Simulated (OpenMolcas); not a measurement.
# One shape, several levels: doublet CS+

Wanted: a comparison of 3 runs (UHF/STO-3G, UPBE/STO-3G, ROMP2/STO-3G) of doublet CS+. 

The results are computed with OpenMolcas 26.06.

**What is known from experiment.**

Carbon monosulfide is a diatomic molecule, described here in the gas phase. The values are compiled ones from reference works.

The equilibrium distance between carbon and sulfur is given as 1.53 Å [5], and a second compilation puts the bond length at 1.5349 Å [7], which rounds to the same figure. The rotational constant of the vibrational ground state, B₀, is 0.817085 cm⁻¹ [9]. Zero-point vibration makes B₀ smaller, by roughly 0.4 %, than the constant Bₑ that follows from a calculated equilibrium bond length.

The electric dipole moment is listed as 1.958 D [4] and as 1.98 D [5], a difference of about 0.02 D.

For the first ionisation energy, one compilation gives 11.33 ± 0.01 eV [1] and another 11.71 eV [2]. The higher figure is an old one and lies well above the usual value of about 11.3 eV, so the lower is to be preferred. Electron spectroscopy gives a vertical ionisation energy of 11.4 eV for the outermost valence shell [3]; this refers to ionisation at the geometry of the neutral molecule, and is to be compared with a calculation in which the ion is not allowed to relax. The electron affinity is small, at 0.21 eV [6] or 0.20 eV [2].

The energy needed to break the molecule into its atoms is listed as 173.6 ± 3.5 kcal/mol [7], an old value; more recent work places it slightly lower. The proton affinity, which measures the energy released when the gaseous molecule takes up a proton, is 791.5 kJ/mol [8].

Sources

[1] a printed reference work, on ionization potentials of gas-phase molecules
[2] a printed reference work, on absolute electronegativity and hardness of atoms and ligands
[3] a printed reference work, on molecular photoionization in astrophysics and aeronomy
[4] a printed reference work, on electric dipole moments of small molecules
[5] a printed reference work, on bond lengths and dipole moments of small molecules
[6] a printed reference work, on molecular dipole moments, polarizabilities and electron affinities
[7] a printed reference work, on bond lengths and energies of heteronuclear diatomics
[8] a printed reference work, on gas-phase proton affinities of small molecules
[9] a printed reference work, on infrared, rotational and Raman spectroscopy of small molecules

This is context; the session makes no direct comparison.

### Step 1. Starting point

The species is CS+ (2 atoms), meant as a doublet with charge +1. SMILES of the parent species: `[C-]#[S+]`. The bond length is the one measured for the parent species. That shape belongs to the parent species and isn't relaxed for this state.

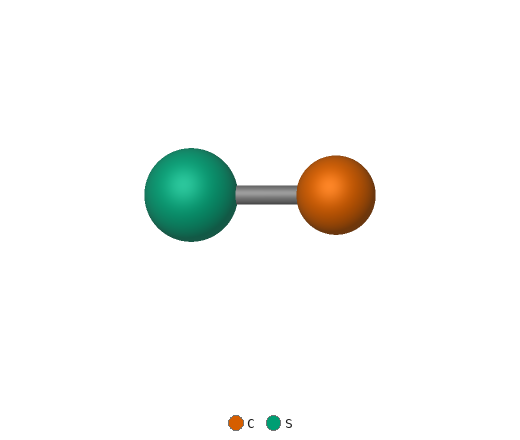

Viewed from a chosen angle; carbon orange, sulfur teal.

### Step 2. The energy at UHF/STO-3G (run 1)

Input file input.xyz:

```xyz
2

C      0.000000     0.000000     0.000000
S      0.000000     0.000000     1.534941
```

Input file test.inp:

```
&GATEWAY
  BASLIB
  $CurrDir
  COORD
  input.xyz
  BASIS
  STO-3G
  GROUP
  NoSym

&SEWARD

&SCF
  UHF
  CHARGE
  1
  SPIN
  2
  THRESHOLDS
  1e-10 1e-07 1e-07 1e-05
  PRORBITALS
  1 1
```

The basis set STO-3G is read from a file made from the Basis Set Exchange's data (not shown).

On the command line:

```console
$ export MOLCAS_MEM=1860
$ pymolcas test.inp > test.log
```

Output:

```text
--- Start Module: gateway ---
[...]
--- Stop Module: gateway /rc=_RC_ALL_IS_WELL_ ---
--- Start Module: seward ---
[...]
      Basis functions           14
--- Stop Module: seward /rc=_RC_ALL_IS_WELL_ ---
--- Start Module: scf ---
[...]
       Convergence after  29 Iterations
[...]
::    Total SCF energy                               -430.2255419675
[...]
      Total spin, S                                     0.9212167412
[...]
      Total electronic charge=   21.000000
      Total            charge=    1.000000
[...]
      Dipole Moment (debye):
      Origin of the operator (angstrom)=    0.0000    0.0000    1.1161
                   X= -9.5568E-16               Y= -3.8977E-16               Z= -8.3987E-01           Total=  8.3987E-01
      Center of Charge (angstrom)
[...]
--- Stop Module: scf /rc=_RC_ALL_IS_WELL_ ---
[...]
```

Run time: 2 s. Hardware: 1 thread of Arm Neoverse V1, shared host; peak memory 0.37 GiB.

### Step 3. The energy at UPBE/STO-3G (run 2)

input.xyz is that of step 2.

Input file test.input:

```
&GATEWAY
 BasLib=$CurrDir
 Coord=input.xyz
 Basis=STO-3G
 Group=NoSym

&SEWARD
 GridInput
 Grid=UltraFine
 End of Grid

&SCF
 UHF
 Charge=1
 Spin=2
 KSDFT=PBE
 Thresholds=1e-10 1e-07 1e-07 1e-05
 PrOrbitals=1 1
```

The basis set STO-3G is read from a file made from the Basis Set Exchange's data (not shown).

On the command line:

```console
$ export MOLCAS_MEM=1860
$ pymolcas test.input > test.log
```

Output:

```text
--- Start Module: gateway ---
[...]
--- Stop Module: gateway /rc=_RC_ALL_IS_WELL_ ---
--- Start Module: seward ---
[...]
      Basis functions           14
--- Stop Module: seward /rc=_RC_ALL_IS_WELL_ ---
--- Start Module: scf ---
[...]
       Convergence after  16 Iterations
[...]
::    Total KS-DFT energy                            -430.7625242490
[...]
      Total spin, S                                     0.5187334993
[...]
      Total electronic charge=   21.000000
      Total            charge=    1.000000
[...]
      Dipole Moment (debye):
      Origin of the operator (angstrom)=    0.0000    0.0000    1.1161
                   X=  4.2383E-16               Y=  4.0464E-17               Z= -8.5278E-01           Total=  8.5278E-01
      Center of Charge (angstrom)
[...]
--- Stop Module: scf /rc=_RC_ALL_IS_WELL_ ---
[...]
```

Run time: 4.2 s. Hardware: 1 thread of Arm Neoverse V1, shared host; peak memory 0.37 GiB.

### Step 4. The energy at ROMP2/STO-3G (run 3)

input.xyz is that of step 3.

Input file test.inp:

```
&GATEWAY
  BASLIB=$CurrDir
  COORD=input.xyz
  BASIS=STO-3G
  GROUP=NoSym

&SEWARD

&SCF
  UHF
  CHARGE=1
  SPIN=2
  THRESHOLDS=1e-10 1e-07 1e-07 1e-05
  PRORBITALS=1 1

&RASSCF
  FILEORB=$Project.UnaOrb
  SPIN=2
  NACTEL=1 0 0
  INACTIVE=10
  RAS2=1
  OUTORBITALS=Canonical
  ORBLISTING=Nothing

&CASPT2
  IPEA=0.0
  FROZEN=6
```

The basis set STO-3G is read from a file made from the Basis Set Exchange's data (not shown).

On the command line:

```console
$ export MOLCAS_MEM=1860
$ pymolcas test.inp > test.log
```

Output:

```text
--- Start Module: gateway ---
[...]
--- Stop Module: gateway /rc=_RC_ALL_IS_WELL_ ---
[...]
      Basis functions           14
[...]
       Convergence after  29 Iterations
[...]
::    Total SCF energy                               -430.2255419675
[...]
      Total spin, S                                     0.9212167412
[...]
--- Start Module: rasscf ---
[...]
      Number of active orbitals                  1
[...]
      Spin quantum number                      0.5
[...]
      Active orbitals                            1
[...]
      Number of CSFs                             1
[...]
      Number of root(s) required                 1
[...]
      Convergence after 10 iterations
[...]
      printout of CI-coefficients larger than  0.05 for root  1
      energy=    -430.172602
      conf/sym  1     Coeff  Weight
             1  u   1.00000 1.00000
      Natural orbitals and occupation numbers for root  1
      sym 1:   1.000000
      ************************************************************************************************************************
      *                                                    Final results                                                     *
[...]
::    RASSCF root number  1 Total energy:   -430.17260233
[...]
      Total electronic charge=   21.000000
      Total            charge=    1.000000
[...]
      Dipole Moment (debye):
      Origin of the operator (angstrom)=    0.0000    0.0000    1.1161
                   X= -9.4480E-16               Y= -2.9324E-16               Z= -1.6156E+00           Total=  1.6156E+00
      Center of Charge (angstrom)
[...]
--- Stop Module: rasscf /rc=_RC_ALL_IS_WELL_ ---
--- Start Module: caspt2 ---
[...]
 ###    WARNING: User changed nr of frozen orbitals.                         ###
 ###############################################################################
[...]
      E2 (Variational):          -0.1604848261
      Total energy:            -430.3330871515
[...]
      Reference weight:           0.88547
[...]
::    CASPT2 Root  1     Total energy:   -430.33308715
[...]
--- Stop Module: caspt2 /rc=_RC_ALL_IS_WELL_ ---
[...]
```

Run time: 2.8 s. Hardware: 1 thread of Arm Neoverse V1, shared host; peak memory 0.37 GiB.

### Step 5. The series

| run | level | integration grid | frozen core orbitals | energy (Eh) | HOMO energy (eV) | LUMO energy (eV) | ⟨S²⟩ | wall time |
| --- | --- | --- | --- | --- | --- | --- | --- | --- |
| 1 | UHF/STO-3G | – | – | -430.225542 | -21.13 | -4.60 | 1.770 | 2 s |
| 2 | UPBE/STO-3G | UltraFine | – | -430.762524 | -16.20 | -13.65 | 0.788 | 4.2 s |
| 3 | ROMP2/STO-3G | – | 6 | -430.333087 | – | – | – | 2.8 s |

### Step 6. What came out

```
           quantity          value
run 3: total energy  -430.33309 Eh
```

**Reading.** In runs 1, 2, 3 the basis is minimal, so the values are rough. Spin contamination of the reference: run 1 ⟨S²⟩ = 1.77. Where it is this large, the reference is a mixture of spin states, and values that rest on it are in doubt. All runs together took 9 s, the longest 4.2 s.
